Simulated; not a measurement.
# One shape, several levels: triplet AsH3

Aim: a comparison of 6 runs (UHF/3-21G, UB3LYP/6-31G*, UHSE06/cc-pVTZ, RPA@PBE0/cc-pVTZ, UBCCD(T)/cc-pVTZ) of triplet AsH3. 

The calculation is run with an electronic-structure code.

35 further runs of the same task are left out: 1 that didn't finish, 34 set aside as unsound or not needed.

**What is known from experiment.**

The values below, all compiled in reference works, refer to gaseous AsH₃ unless AsD₃ is named. The equilibrium As–H distance from microwave and infrared spectroscopy is 1.511 Å, with an equilibrium H–As–H angle of 92.1° [7]; this geometry is the direct counterpart of an optimised structure. Other compiled distances are 152 pm [6] and 1.5192 ± 0.002 Å, the latter being the lower end of a reported range [5]. Other values for the angle are 91.8° [8] and 91.6° [9]. A rotational constant of 3.723 cm⁻¹ is also listed [15], but it is an old value and lies below the usual B₀, near 3.75 cm⁻¹. The dipole moment is given as 0.22 D [13], which agrees with the usual value, and as 0.20 D [14], which is slightly low. The ⁷⁵As quadrupole coupling constant e²Qq is −160.1 ± 0.4 MHz in AsH₃ and −165.9 ± 0.4 MHz in AsD₃ [13]. Both are old values, and later work on AsH₃ gives a magnitude larger by roughly 2 to 3 MHz, well outside the quoted uncertainty.

The fundamentals of AsH₃ are listed as ν₁ = 2116, ν₂ = 905, ν₃ = 2123 and ν₄ = 1003 cm⁻¹ [13]. A second set, from infrared and Raman spectra of the gas, has ν₁ = 2122, ν₂ = 906 and ν₄ = 1005 cm⁻¹ [12]. For ν₁ the lower value is the closer to modern work, while both values of ν₄ are a few cm⁻¹ too high. For AsD₃ the fundamentals are ν₁ = 1523, ν₂ = 660, ν₃ = 1529 and ν₄ = 714 cm⁻¹ [13]. Anharmonicity matters most for the stretches: harmonic frequencies should lie above the observed ones by roughly 90 cm⁻¹ in AsH₃ and by about half as much in AsD₃. Ultraviolet photoelectron spectroscopy gives two sets of energies for ionisation from the 2a₁ orbital, which leaves the ion in its ²A₁ state. The adiabatic values are 9.89 ± 0.01 and 10.06 ± 0.03 eV, and the vertical ones 10.51 ± 0.01 and 10.58 ± 0.02 eV [11]. The adiabatic pair thus differs by 0.17 eV, far more than the stated uncertainties. For the ²E ion state the adiabatic and vertical energies are 11.9 ± 0.1 and 12.9 ± 0.1 eV [11]. The ultraviolet absorption of the neutral molecule has a maximum at 183 nm [10]. The enthalpy of formation from the elements at 298 K is 15.88 kcal/mol [1], also given as 15.9 kcal/mol [2]; at 0 K it is 17.70 kcal/mol [3]. The standard molar entropy at 298.15 K is 222.78 J/(mol K) [4]. The dissociation energy of the H₂As–H bond is listed as 319.2 kJ/mol [10], which is best read as a bond enthalpy near room temperature. A static well depth would be higher by roughly 20 kJ/mol, mainly because zero-point energy is lost when the bond breaks.

Sources

[1] a printed reference work, on standard thermochemical properties of inorganic compounds
[2] a printed reference work, on standard thermodynamic properties of elements and inorganic compounds
[3] a printed reference work, on standard thermochemical data for arsenic and barium compounds
[4] a printed reference work, on thermodynamic functions of common elements and compounds
[5] a printed reference work, on bonding and structure of organoarsenic and organoantimony compounds
[6] a printed reference work, on bonding and hybridisation in main-group hydrides
[7] a printed reference work, on gas-phase structures of small inorganic molecules
[8] a printed reference work, on bond lengths and angles of gas-phase molecules
[9] a printed reference work, on XH stretching frequencies of simple hydrides
[10] a printed reference work, on structure and properties of AH3 type molecules
[11] a printed reference work, on ultraviolet photoelectron ionization energies of small molecules
[12] a printed reference work, on spectroscopy and analysis of organoarsenic and related compounds
[13] a printed reference work, on properties of arsenic, antimony and bismuth trihydrides
[14] a printed reference work, on dipole moments and liquid properties of inorganic substances
[15] a printed reference work, on rotational constants and geometries of four-atomic molecules

The runs below aren't set against these values.

## 1. The system as given

AsH3 has 4 atoms, charge 0, and is taken as a triplet. SMILES of the parent species: `[AsH3]`. Geometry: relaxed at PBE0-D4/def2-TZVP. That shape belongs to the parent species and isn't relaxed for this state.

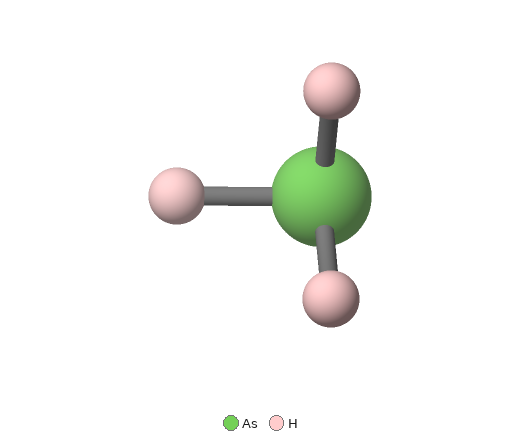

Viewed from a chosen angle; arsenic green, hydrogen pink.

## 2. A single-point energy at UHF/3-21G (run 1)

run.yaml

```yaml
crystal:
  periodic: [false, false, false]
  atoms:
    - {symbol: As, position_ang: [-0.215800, 0.487600, -0.346000]}
    - {symbol: H, position_ang: [0.349900, 0.630300, 1.059400]}
    - {symbol: H, position_ang: [-1.068000, -0.705500, 0.061100]}
    - {symbol: H, position_ang: [0.933900, -0.412500, -0.774500]}
basis:
  gaussian:
    orbitals: 3-21G-spherical.json
magnetization:
  spin_polarized: true
  initial_magnetization: 2
hamiltonian:
  xc: hf
accuracy: high
output: {orbitals: {seedname: orbitals}}
```

The basis set 3-21G is read from a file made from the Basis Set Exchange's data (not shown).

Command:

```bash
$ dft run run.yaml --threads 1 --pin off --max-ram 3480MiB --events-out events.jsonl --progress --plain --runs-dir runs
```

Output:

```text
Warning: RAYON_NUM_THREADS=1 ignored (pool sized by the plan → 1); use --threads N
Functional definition: HF
  name "HF"
  exchange = exact_x
  correlation = 0
408 factors; integrals over basis functions are off by at most 4.1e-9 eV
mean field evaluation 1: about -60542.4895 eV, gradient 6.0e0 eV
mean field evaluation 2: about -60542.5076 eV, gradient 6.0e0 eV
mean field evaluation 4: about -60542.8881 eV, gradient 7.4e-1 eV
mean field evaluation 8: about -60542.9235 eV, gradient 1.4e-1 eV
mean field evaluation 16: about -60542.9483 eV, gradient 2.3e-4 eV
mean field evaluation 32: about -60542.9067 eV, gradient 6.4e-2 eV
mean field evaluation 64: about -60542.7529 eV, gradient 1.8e0 eV
mean field evaluation 96: about -60542.9106 eV, gradient 5.0e-1 eV
mean field evaluation 128: about -60542.9117 eV, gradient 8.8e-2 eV
mean field evaluation 160: about -60542.4871 eV, gradient 3.3e0 eV
mean field evaluation 192: about -60542.9053 eV, gradient 1.2e-2 eV
mean field -60542.94848003 eV, -2224.9123191567 hartree, gradient 1.8e-8 eV, S^2 2.014395; 5 other end points of the search recorded, 0 dependent functions left out
reference -60542.94848003 eV, -2224.9123191567 hartree; 19, 17 occupied and 9, 11 virtual orbitals, 408 factors
Total energy: -60542.94848003 eV, -2224.9123191567 hartree
```

Wall time 1.8 s (1 thread of Intel Xeon Platinum 8175M at 2.50GHz (Skylake/Cascade Lake), shared host).

## 3. The energy at UB3LYP/6-31G(d) (spherical functions) (run 2)

input.yaml

```yaml
crystal:
  periodic: [false, false, false]
  atoms:
    - symbol: As
      position_ang: [-0.215800, 0.487600, -0.346000]
    - symbol: H
      position_ang: [0.349900, 0.630300, 1.059400]
    - symbol: H
      position_ang: [-1.068000, -0.705500, 0.061100]
    - symbol: H
      position_ang: [0.933900, -0.412500, -0.774500]
basis:
  gaussian:
    orbitals: 6-31G_st_-spherical.json
magnetization:
  spin_polarized: true
  initial_magnetization: 2
hamiltonian:
  xc: {name: B3LYP}
output:
  orbitals: {seedname: orbitals}
accuracy: high
```

The basis set 6-31G* is read from a file made from the Basis Set Exchange's data (not shown).

Command:

```bash
$ dft run input.yaml --threads 1 --pin off --max-ram 3480MiB --events-out events.jsonl --progress --plain --runs-dir runs
```

Output, shortened:

```text
Warning: RAYON_NUM_THREADS=1 ignored (pool sized by the plan → 1); use --threads N
Functional definition: B3LYP
  name "B3LYP"
[...]
697 factors; integrals over basis functions are off by at most 3.9e-9 eV
[...]
mean field -60876.88564382 eV, -2237.1842835753 hartree, gradient 4.5e-8 eV, S^2 2.003305; 6 other end points of the search recorded, 0 dependent functions left out
reference -60876.88567403 eV, -2237.1842846853 hartree; 19, 17 occupied and 19, 21 virtual orbitals, 697 factors
Total energy: -60876.88567403 eV, -2237.1842846853 hartree
```

Wall time 28 s (1 thread of Intel Xeon Platinum 8175M at 2.50GHz (Skylake/Cascade Lake), shared host); peak memory 0.17 GiB.

Runs 3 to 5 aren't shown in full; the table further down has their settings and results.

## 4. The energy at UBCCD(T)/cc-pVTZ (run 6)

input.yaml

```yaml
crystal:
  periodic: [false, false, false]
  atoms:
    - {symbol: As, position_ang: [-0.215800, 0.487600, -0.346000]}
    - {symbol: H, position_ang: [0.349900, 0.630300, 1.059400]}
    - {symbol: H, position_ang: [-1.068000, -0.705500, 0.061100]}
    - {symbol: H, position_ang: [0.933900, -0.412500, -0.774500]}
basis:
  gaussian: {orbitals: cc-pVTZ}
total_charge: 0
magnetization: {spin_polarized: true, initial_magnetization: 2}
correlation: {method: bccd_t, frozen_orbitals: {As: 9, H: 0}}
accuracy: high
scf: {omitted_lower_state_checks: [cluster_reference, increment]}
```

Command:

```bash
$ dft run input.yaml --threads 1 --pin off --max-ram 3480MiB --events-out events.jsonl --progress --plain --runs-dir runs
```

Output:

```text
Warning: RAYON_NUM_THREADS=1 ignored (pool sized by the plan → 1); use --threads N
[... 15 lines left out ...]
9 core orbitals not correlated: weight in the atoms' cores, before any rotation towards them, 1.000 or more for the frozen orbitals, at most 0.000 for the correlated occupied ones
[... 39 lines left out ...]
Total energy: -60845.06653530 eV, -2236.0149529049 hartree
Checks for a lower state left out: cluster_reference, increment
```

Run time: 62 s. Hardware: 1 thread of Intel Xeon Platinum 8175M at 2.50GHz (Skylake/Cascade Lake), shared host; peak memory 1 GiB.

## 5. All runs side by side

| run | level | Cartesian functions | frozen core orbitals | energy (Eh) | HOMO energy (eV) | ⟨S²⟩ | wall time |
| --- | --- | --- | --- | --- | --- | --- | --- |
| 1 | UHF/3-21G | no | – | -2224.912319 | -4.04 | 2.014 | 1.8 s |
| 2 | UB3LYP/6-31G* (spherical functions) | no | – | -2237.184285 | -1.71 | 2.003 | 28 s |
| 3 | UB3LYP/6-31G* (Cartesian functions) | yes | – | -2237.190387 | -1.71 | 2.003 | 26 s |
| 4 | UHSE06/cc-pVTZ | no | – | -2237.212654 | -1.91 | 2.006 | 42 s |
| 5 | RPA@PBE0/cc-pVTZ | no | 9 | -2236.115050 | – | 2.006 | 72 s |
| 6 | UBCCD(T)/cc-pVTZ | no | 9 | -2236.014953 | – | 2.018 | 62 s |

## 6. Summary of results

| quantity | value |
| --- | --- |
| run 6: total energy | -2236.01495 Eh |
| run 6: correlation energy (9 core orbitals frozen) | -241.8 mEh |
| run 6: (T) correction | -9.16 mEh |
| run 6: ⟨S²⟩ of the reference determinant | 2.018 |

In words: Totals of different functionals can't be ranked against each other. All runs together took 3.9 min, the longest 72 s.
